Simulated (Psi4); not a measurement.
**OF2 (oxygen difluoride) at CEPA(1)/jun-cc-pV(D+d)Z**

Aim: the energy change on altering one bond length of OF2 (oxygen difluoride) at CEPA(1)/jun-cc-pV(D+d)Z, from 2 runs. 

The calculation is run with Psi4 1.11.

3 further runs of the same task are left out: 3 that didn't finish.

**Experimental background.**

Oxygen difluoride, F₂O: measured properties of the free molecule

Oxygen difluoride is a bent molecule of C₂ᵥ symmetry, in which two equal single bonds join the fluorine atoms to a central oxygen that keeps two lone pairs. All values here are for the gas and come from reference works.

Microwave spectroscopy gives an equilibrium O–F distance of 1.4053 Å and an equilibrium F–O–F angle of 103.07° [6]. Another compilation lists 1.42 Å [5], an older value that is too long by about 0.015 Å. The angle hardly changes between compilations: 103.1° for the effective r₀ structure [4] and 103.2° [5].

Because the two fluorine atoms lie close to the axis of least inertia, the molecule is a near-prolate asymmetric top. Its rotational constants in the ground vibrational level are A₀ = 1.961 cm⁻¹, B₀ = 0.363 cm⁻¹ and C₀ = 0.306 cm⁻¹ [4].

Although the bonds are polar, the total dipole moment is small, listed as 0.297 D [7] and 0.30 D [8]. A further entry of 0.2 D [5] is old and coarse, and is too low.

The bonds are weak, and the molecule lies slightly above its elements in enthalpy. The formation enthalpy of the ideal gas at 0 K is 6.40 ± 0.38 kcal/mol [3]. The standard enthalpy of formation is given as 24.7 kJ/mol [1], or about 5.9 kcal/mol; an older compiled value at 298.15 K is 5.5 kcal/mol [2], which is somewhat low. The step from 6.40 to 5.9 kcal/mol is about what the heat contents of the molecule and its elements require between 0 K and room temperature. Zero-point energy matters here: it raises the 0 K formation enthalpy by roughly 0.7 kcal/mol over the static reaction energy, which is more than the quoted uncertainty.

Sources

[1] a printed reference work, on thermochemical data of elements and inorganic compounds
[2] a printed reference work, on heats and free energies of formation, inorganic compounds
[3] a printed reference work, on enthalpies of formation of small gas molecules
[4] a printed reference work, on rotational constants and geometry of small molecules
[5] a printed reference work, on dipole moments and bond data of small molecules
[6] a printed reference work, on gas-phase molecular structures of inorganic molecules
[7] a printed reference work, on dielectric and surface properties of inorganic substances
[8] a printed reference work, on bond lengths and dipole moments of small molecules

This is context; the session makes no direct comparison.

**1. The structure to begin with**

The species is OF2 (3 atoms), meant as a singlet with charge 0. As SMILES, `FOF`. The coordinates come from a GFN2-xTB relaxation.

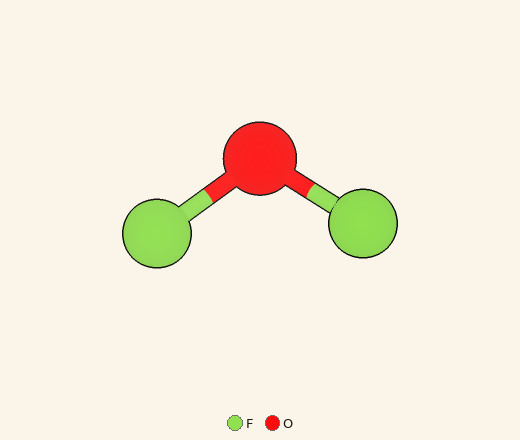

The structure, seen from a chosen angle (fluorine green, oxygen red).

**2. The energy at CEPA(1)/jun-cc-pV(D+d)Z**

The input, f2o.xyz:

```xyz
3
F2O
F      0.956190    -0.330530     0.490900
O      0.000730     0.544900     0.060070
F     -0.956920    -0.214370    -0.550970
```

The input, job.py:

```python
import psi4

psi4.set_memory(1600000000)
psi4.set_num_threads(1)
psi4.set_output_file('run.log', False)

with open('f2o.xyz') as f:
    atoms = ''.join(f.readlines()[2:])
molecule = psi4.geometry('0 1\n' + atoms + 'symmetry c1')

psi4.set_options({
    'scf_type': 'pk',
    'freeze_core': True,
})

e_tot, wfn = psi4.energy('cepa(1)/jun-cc-pV(D+d)Z', return_wfn=True)
print('E =', round(e_tot, 9))
for k, v in sorted(psi4.core.scalar_variables().items()):
    print(f'{k:45s} {v:18.10f}')
```

Command:

```bash
$ python job.py
```

run.log:

```text
[...]
  Running in c1 symmetry.
[...]
  Nuclear repulsion =   75.433387251189458
[...]
  Multiplicity = 1
[...]
  Nalpha       = 13
  Nbeta        = 13
[...]
    Number of basis functions: 54
[...]
   @RHF iter   1:  -273.40373926386923   -6.09337e-01   8.08425e-03 ADIIS/DIIS
[...]
   @RHF iter  13:  -273.47970787988783   -7.38964e-13   2.31035e-09 DIIS
[...]
    Orbital Energies [Eh]
    ---------------------
    Doubly Occupied:
       1A    -26.419140     2A    -26.419027     3A    -20.824354
       4A     -1.795674     5A     -1.664749     6A     -1.288503
       7A     -0.840854     8A     -0.827382     9A     -0.822767
      10A     -0.735426    11A     -0.692425    12A     -0.658429
      13A     -0.578013
[...]
  @RHF Final Energy:  -273.47970787988783
   => Energetics <=
    Nuclear Repulsion Energy =             75.4333872511894583
    One-Electron Energy =                -530.6927057010224189
    Two-Electron Energy =                 181.7796105699451061
    Total Energy =                       -273.4797078798878829
[...]
 Multipole Moments:
 ------------------------------------------------------------------------------------
     Multipole            Electronic (a.u.)      Nuclear  (a.u.)        Total (a.u.)
 ------------------------------------------------------------------------------------
 L = 1.  Multiply by 2.5417464519 to convert [e a0] to [Debye]
 Dipole X            :         -0.0162249            0.0249991            0.0087743
 Dipole Y            :         -0.3135012            0.4617161            0.1482148
 Dipole Z            :         -0.0000000            0.0000000           -0.0000000
 Magnitude           :                                                    0.1484743
[...]
      * SCS-MP2 total energy:                 -274.046844140025
[...]
      * MP2 total energy:                     -274.063903513157
[...]
```

On the terminal:

```text
E = -274.082572577
CEPA(1) CORRELATION ENERGY                         -0.6028646974
CEPA(1) DOUBLES ENERGY                             -0.6028646974
CEPA(1) OPPOSITE-SPIN CORRELATION ENERGY           -0.4703544263
CEPA(1) SAME-SPIN CORRELATION ENERGY               -0.1325102711
CEPA(1) SINGLES ENERGY                              0.0000000000
CEPA(1) TOTAL ENERGY                             -274.0825725773
CURRENT CORRELATION ENERGY                         -0.6028646974
CURRENT ENERGY                                   -274.0825725773
CURRENT REFERENCE ENERGY                         -273.4797078799
DD SOLVATION ENERGY                                 0.0000000000
HF KINETIC ENERGY                                 273.3888890324
HF POTENTIAL ENERGY                              -546.8685969123
HF TOTAL ENERGY                                  -273.4797078799
HF VIRIAL RATIO                                     2.0003321966
MP2 CORRELATION ENERGY                             -0.5841956333
MP2 DOUBLES ENERGY                                 -0.5841956333
MP2 OPPOSITE-SPIN CORRELATION ENERGY               -0.4296973643
MP2 SAME-SPIN CORRELATION ENERGY                   -0.1544982690
MP2 SINGLES ENERGY                                  0.0000000000
MP2 TOTAL ENERGY                                 -274.0639035132
NUCLEAR REPULSION ENERGY                           75.4333872512
ONE-ELECTRON ENERGY                              -530.6927057010
PCM POLARIZATION ENERGY                             0.0000000000
PE ENERGY                                           0.0000000000
SCF ITERATION ENERGY                             -273.4797078799
SCF ITERATIONS                                     13.0000000000
SCF TOTAL ENERGY                                 -273.4797078799
TWO-ELECTRON ENERGY                               181.7796105699
```

Wall time 3.3 s (1 thread of INTEL XEON PLATINUM 8581C at 2.10GHz (Emerald Rapids), shared host); peak memory 0.26 GiB.

**3. The distorted shape, same level**

The input, calc.in:

```
memory 1.6 GB

molecule {
  F
  O 1 r2
  F 2 r3 1 a3

  r2 = 1.365612
  r3 = 1.2297
  a3 = 105.97586
  symmetry c1
}

set {
  scf_type pk
  freeze_core true
}

energy("cepa(1)/jun-cc-pV(D+d)Z")
```

Command:

```bash
$ psi4 calc.in calc.out -n 1
```

calc.out:

```text
[...]
  Running in c1 symmetry.
[...]
  Nuclear repulsion =   79.550980235636587
[...]
  Multiplicity = 1
[...]
  Nalpha       = 13
  Nbeta        = 13
[...]
    Number of basis functions: 54
[...]
   @RHF iter   1:  -273.39684097413522   -2.47057e-01   8.05484e-03 ADIIS/DIIS
[...]
   @RHF iter  13:  -273.46869734290141   -1.36424e-12   3.26394e-09 DIIS
[...]
    Orbital Energies [Eh]
    ---------------------
    Doubly Occupied:
       1A    -26.425230     2A    -26.401962     3A    -20.806538
       4A     -1.875253     5A     -1.673688     6A     -1.267654
       7A     -0.878325     8A     -0.866555     9A     -0.857944
      10A     -0.733958    11A     -0.694611    12A     -0.646596
      13A     -0.551212
[...]
  @RHF Final Energy:  -273.46869734290141
   => Energetics <=
    Nuclear Repulsion Energy =             79.5509802356365867
    One-Electron Energy =                -538.6803057564848132
    Two-Electron Energy =                 185.6606281779468191
    Total Energy =                       -273.4686973429014074
[...]
 Multipole Moments:
 ------------------------------------------------------------------------------------
     Multipole            Electronic (a.u.)      Nuclear  (a.u.)        Total (a.u.)
 ------------------------------------------------------------------------------------
 L = 1.  Multiply by 2.5417464519 to convert [e a0] to [Debye]
 Dipole X            :          0.3400125           -0.3323857            0.0076268
 Dipole Y            :          0.0942998           -0.2887930           -0.1944932
 Dipole Z            :          0.0000000            0.0000000            0.0000000
 Magnitude           :                                                    0.1946427
[...]
      * SCS-MP2 total energy:                 -274.020937390260
[...]
      * MP2 total energy:                     -274.039081064037
[...]
```

It took 3.3 s on 1 thread of INTEL XEON PLATINUM 8581C at 2.10GHz (Emerald Rapids), shared host; peak memory 0.26 GiB.

**4. Outcome**

Level: CEPA(1)/jun-cc-pV(D+d)Z, 3 core orbitals frozen.

```
                                                         quantity          value
                                        first shape: total energy  -274.08257 Eh
                 first shape: HOMO energy (Hartree–Fock orbitals)      -15.73 eV
                 first shape: LUMO energy (Hartree–Fock orbitals)        2.83 eV
               first shape: HOMO–LUMO gap (Hartree–Fock orbitals)       18.55 eV
         first shape: correlation energy (3 core orbitals frozen)     -602.9 mEh
                                    distorted shape: total energy  -274.05635 Eh
             distorted shape: HOMO energy (Hartree–Fock orbitals)      -15.00 eV
             distorted shape: LUMO energy (Hartree–Fock orbitals)        3.29 eV
           distorted shape: HOMO–LUMO gap (Hartree–Fock orbitals)       18.29 eV
     distorted shape: correlation energy (3 core orbitals frozen)     -587.7 mEh
energy change with the O2–F3 bond shortened from 1.366 to 1.230 Å       0.713 eV
```

In words: With the O2–F3 bond shortened from 1.366 to 1.230 Å the energy rises by 0.71 eV (16.5 kcal/mol). The first shape isn't relaxed at this level, so the change isn't measured from a minimum.
